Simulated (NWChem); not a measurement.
# M06-2X/jorge-DZP run of SiH4 (SMILES [SiH4])

Aim: a geometry optimisation of SiH4. 

The calculation is run with NWChem 7.3.0.

8 further runs of the same task are left out: 8 set aside as unsound or not needed.

**Experimental background.**

All values here are for the gas-phase molecule and come from reference works, so they suit general comparison rather than fine tests. The Si–H bond length is given as 1.480 ± 0.005 Å [3], with 1.479 Å [1] and 1.481 Å [2] beside it.

The vibrational fundamentals include the symmetric stretch ν₁ (a₁) at 2187.0 cm⁻¹, the antisymmetric stretch ν₃ (t₂) at 2190.6 cm⁻¹ and the bend ν₄ (t₂) at 914.2 cm⁻¹ [7]. Anharmonicity puts the observed stretches roughly 80 cm⁻¹ below harmonic frequencies, far more than the gap between the two.

The standard enthalpy of formation of the gas is 34.3 kJ/mol [4]; another compilation gives 8.2 kcal/mol at 298.15 K [6], which is the same value within rounding. Relative to a static reaction energy from solid silicon and H₂, zero-point motion raises the enthalpy by about 20 kJ/mol, and thermal terms at room temperature lower it by about 10 kJ/mol.

The first ionisation energy is 11.00 ± 0.02 eV [10]. This corresponds to the adiabatic threshold; vertical ionisation lies more than 1 eV higher, because the cation distorts strongly from the tetrahedral shape.

For the Si 2p core level, Rydberg series limits in soft X-ray absorption lie at 107.2 eV (2p₃/₂) and 107.8 eV (2p₁/₂) [9]. The difference of 0.6 eV is the spin-orbit splitting. Photoelectron spectroscopy gives a Si 2p binding energy of 107.1 eV [12], slightly below both limits.

Gas-kinetic measurements give Arrhenius activation energies for hydrogen abstraction. For attack by CF₃ they are 4.9 kcal/mol with SiH₄ and 6.0 kcal/mol with SiD₄; for CH₃ they are 6.9 and 8.2 kcal/mol [8]. Deuteration thus raises the activation energy by 1.1 and 1.3 kcal/mol, in the direction expected from the lower zero-point energy of the Si–D bond. These are fitted rate parameters, not classical barrier heights.

The remaining values are less secure. The bend ν₂ (e) is listed at 974.6 cm⁻¹ [7], a little above the usual value of about 970 cm⁻¹. Stretching frequencies of 2180 cm⁻¹ (symmetric) and 2183 cm⁻¹ (antisymmetric) [1] are old and several cm⁻¹ too low. A formation enthalpy of 30.54 kJ/mol [5] is likewise an older figure, below the now usual 34 kJ/mol. The average dipole polarizability of 5.44 × 10⁻²⁴ cm³ [11] is unusually high, the usual value being about 4.8 × 10⁻²⁴ cm³.

Sources

[1] a printed reference work, on XH stretching frequencies of simple hydrides
[2] a printed reference work, on equilibrium geometries of small hydride molecules
[3] a printed reference work, on bond lengths and angles of inorganic molecules
[4] a printed reference work, on standard thermodynamic data of inorganic substances
[5] a printed reference work, on standard thermochemical data of inorganic and organic substances
[6] a printed reference work, on standard thermochemical properties of inorganic compounds
[7] a printed reference work, on vibrational frequencies of small polyatomic molecules
[8] a printed reference work, on gas-phase hydrogen abstraction by radicals from silanes
[9] a printed reference work, on synchrotron absorption and photoionization spectroscopy of molecules
[10] a printed reference work, on ionisation energies of gas-phase atoms and small molecules
[11] a printed reference work, on average electric dipole polarizabilities of molecules
[12] a printed reference work, on core-level binding energies from photoelectron spectroscopy

This is context; the session makes no direct comparison.

## Step 1: The molecule

SiH4: 5 atoms, total charge 0, spin state singlet. SMILES: `[SiH4]`. The shape is that of a PBE0-D4/def2-TZVP optimisation. The run starts from this shape.

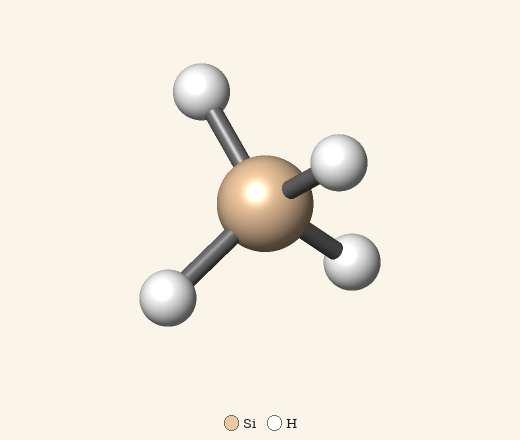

Viewed from a chosen angle; silicon light orange, hydrogen white.

## Step 2: A geometry optimisation at M06-2X/jorge-DZP

Input file sp.nw:

```
start sp
title "H4Si"
memory total 2200 mb

geometry units angstrom
   Si     0.000000     0.000000    -0.000100
   H      0.967600    -0.688400     0.890900
   H     -1.331000     0.044900     0.656000
   H     -0.105100    -0.740300    -1.282600
   H      0.468500     1.383800    -0.264200
end

basis "ao basis" spherical bse
   * library jorge-DZP
end

dft
   xc m06-2x
   grid fine
   convergence energy 1e-08
   maxiter 100
   mulliken
   noprint "final vectors analysis"
end

driver
   tight
   maxiter 40
end

task dft optimize
```

Launch:

```sh
$ nwchem sp.nw > sp.out
```

The log of the run:

```text
[...]
          Wavefunction type:  closed shell.
          No. of atoms     :     5
          No. of electrons :    18
[...]
          Charge           :     0
          Spin multiplicity:     1
[...]
          AO basis - number of functions:    44
[...]
              XC Information
              --------------
                       M06-2X Method XC Functional
                     Hartree-Fock (Exact) Exchange  0.540
                        M06-2X Exchange Functional  1.000
                      M06-2X Correlation Potential  1.000
[...]
 d= 0,ls=0.0,diis     1   -291.8251320120 -3.13D+02  5.03D-03  2.01D+00     0.6
[...]
         Total DFT energy =     -291.836704019670
[...]
  wavefunction    = closed shell
[...]
@    0    -291.83670402  0.0D+00  0.00066  0.00041  0.00000  0.00000      3.7
[...]
         Total DFT energy =     -291.836707415352
[...]
@    1    -291.83670742 -3.4D-06  0.00029  0.00018  0.00095  0.00175      5.7
[...]
         Total DFT energy =     -291.836708246881
[...]
         Total DFT energy =   -291.836708246881
[...]
@    2    -291.83670825 -8.3D-07  0.00000  0.00000  0.00075  0.00139      7.9
[...]
 d= 0,ls=0.0,diis     2   -291.8367082470 -8.01D-12  5.55D-08  1.26D-11     8.7
         Total DFT energy =     -291.836708247002
      One electron energy =     -445.609813248377
           Coulomb energy =      154.858753253077
    Exchange-Corr. energy =      -22.331319643902
 Nuclear repulsion energy =       21.245671392200
[...]
      Total Density - Mulliken Population Analysis
     ---------------------------------------------
    Atom       Charge   Shell Charges
 -----------   ------   -------------------------------------------------------
    1 Si  14    13.73   0.39  0.80  0.70  0.13  1.96  0.91  0.34  5.34  0.71  1.53  0.75  0.17
    2 H    1     1.07   0.73  0.33  0.01
    3 H    1     1.07   0.73  0.33  0.01
    4 H    1     1.07   0.73  0.33  0.01
    5 H    1     1.07   0.73  0.33  0.01
[...]
         Total DFT energy =   -291.836708247002
[...]
                         DFT ENERGY GRADIENTS
    atom               coordinates                        gradient
                 x          y          z           x          y          z
   1 Si     -0.000106  -0.000080   0.000071    0.000000   0.000001  -0.000000
   2 H      -1.425206   0.179460   2.413926   -0.000004  -0.000001  -0.000002
   3 H      -1.806640  -0.109138  -2.147949    0.000003   0.000003  -0.000003
   4 H       1.578496  -2.323159   0.014977   -0.000002  -0.000001   0.000000
   5 H       1.652853   2.253220  -0.280927    0.000002  -0.000002   0.000005
[...]
@    3    -291.83670825 -1.2D-10  0.00000  0.00000  0.00000  0.00001      9.6
[...]
      Optimization converged
[...]
@    3    -291.83670825 -1.2D-10  0.00000  0.00000  0.00000  0.00001      9.6
[...]
```

Run time: 10 s. Hardware: 1 thread of AMD EPYC 7R43 (Zen 3), shared host; peak memory 0.11 GiB.

The path in brief:

| step | energy from the first frame kept (eV) |
| --- | --- |
| 0 | 0.0000 |
| 1 | -0.0001 |
| 2 | -0.0001 |
| 3 | -0.0001 |

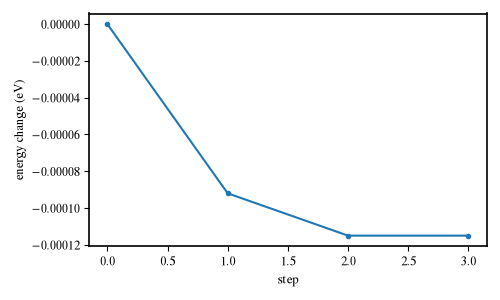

Energy along the run.

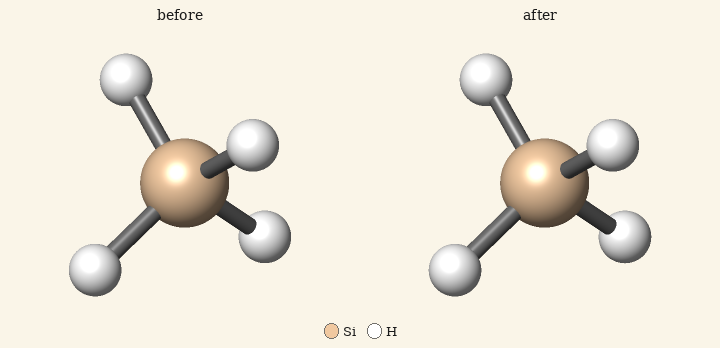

Before and after, at one scale.

After the run. Bond lengths: Si1–H2 1.486 Å, Si1–H3 1.486 Å, Si1–H4 1.486 Å, Si1–H5 1.486 Å. Angles: H2–Si1–H3 109.5°, H2–Si1–H4 109.5°, H2–Si1–H5 109.5°, H3–Si1–H4 109.5°, H3–Si1–H5 109.5°, H4–Si1–H5 109.5°.

## Step 3: Summary of results

At M06-2X/jorge-DZP:

| quantity | value |
| --- | --- |
| total energy at the end | -291.83671 Eh |
| dipole moment | 0.00 D |

In words: At the final geometry: Bond lengths: Si1–H2 1.486 Å, Si1–H3 1.486 Å, Si1–H4 1.486 Å, Si1–H5 1.486 Å. Angles: H2–Si1–H3 109.5°, H2–Si1–H4 109.5°, H2–Si1–H5 109.5°, H3–Si1–H4 109.5°, H3–Si1–H5 109.5°, H4–Si1–H5 109.5°. The optimisation took 4 steps and changed the energy by -0.000 eV. Mulliken charges run from -0.07 on H2 to +0.27 on Si1.
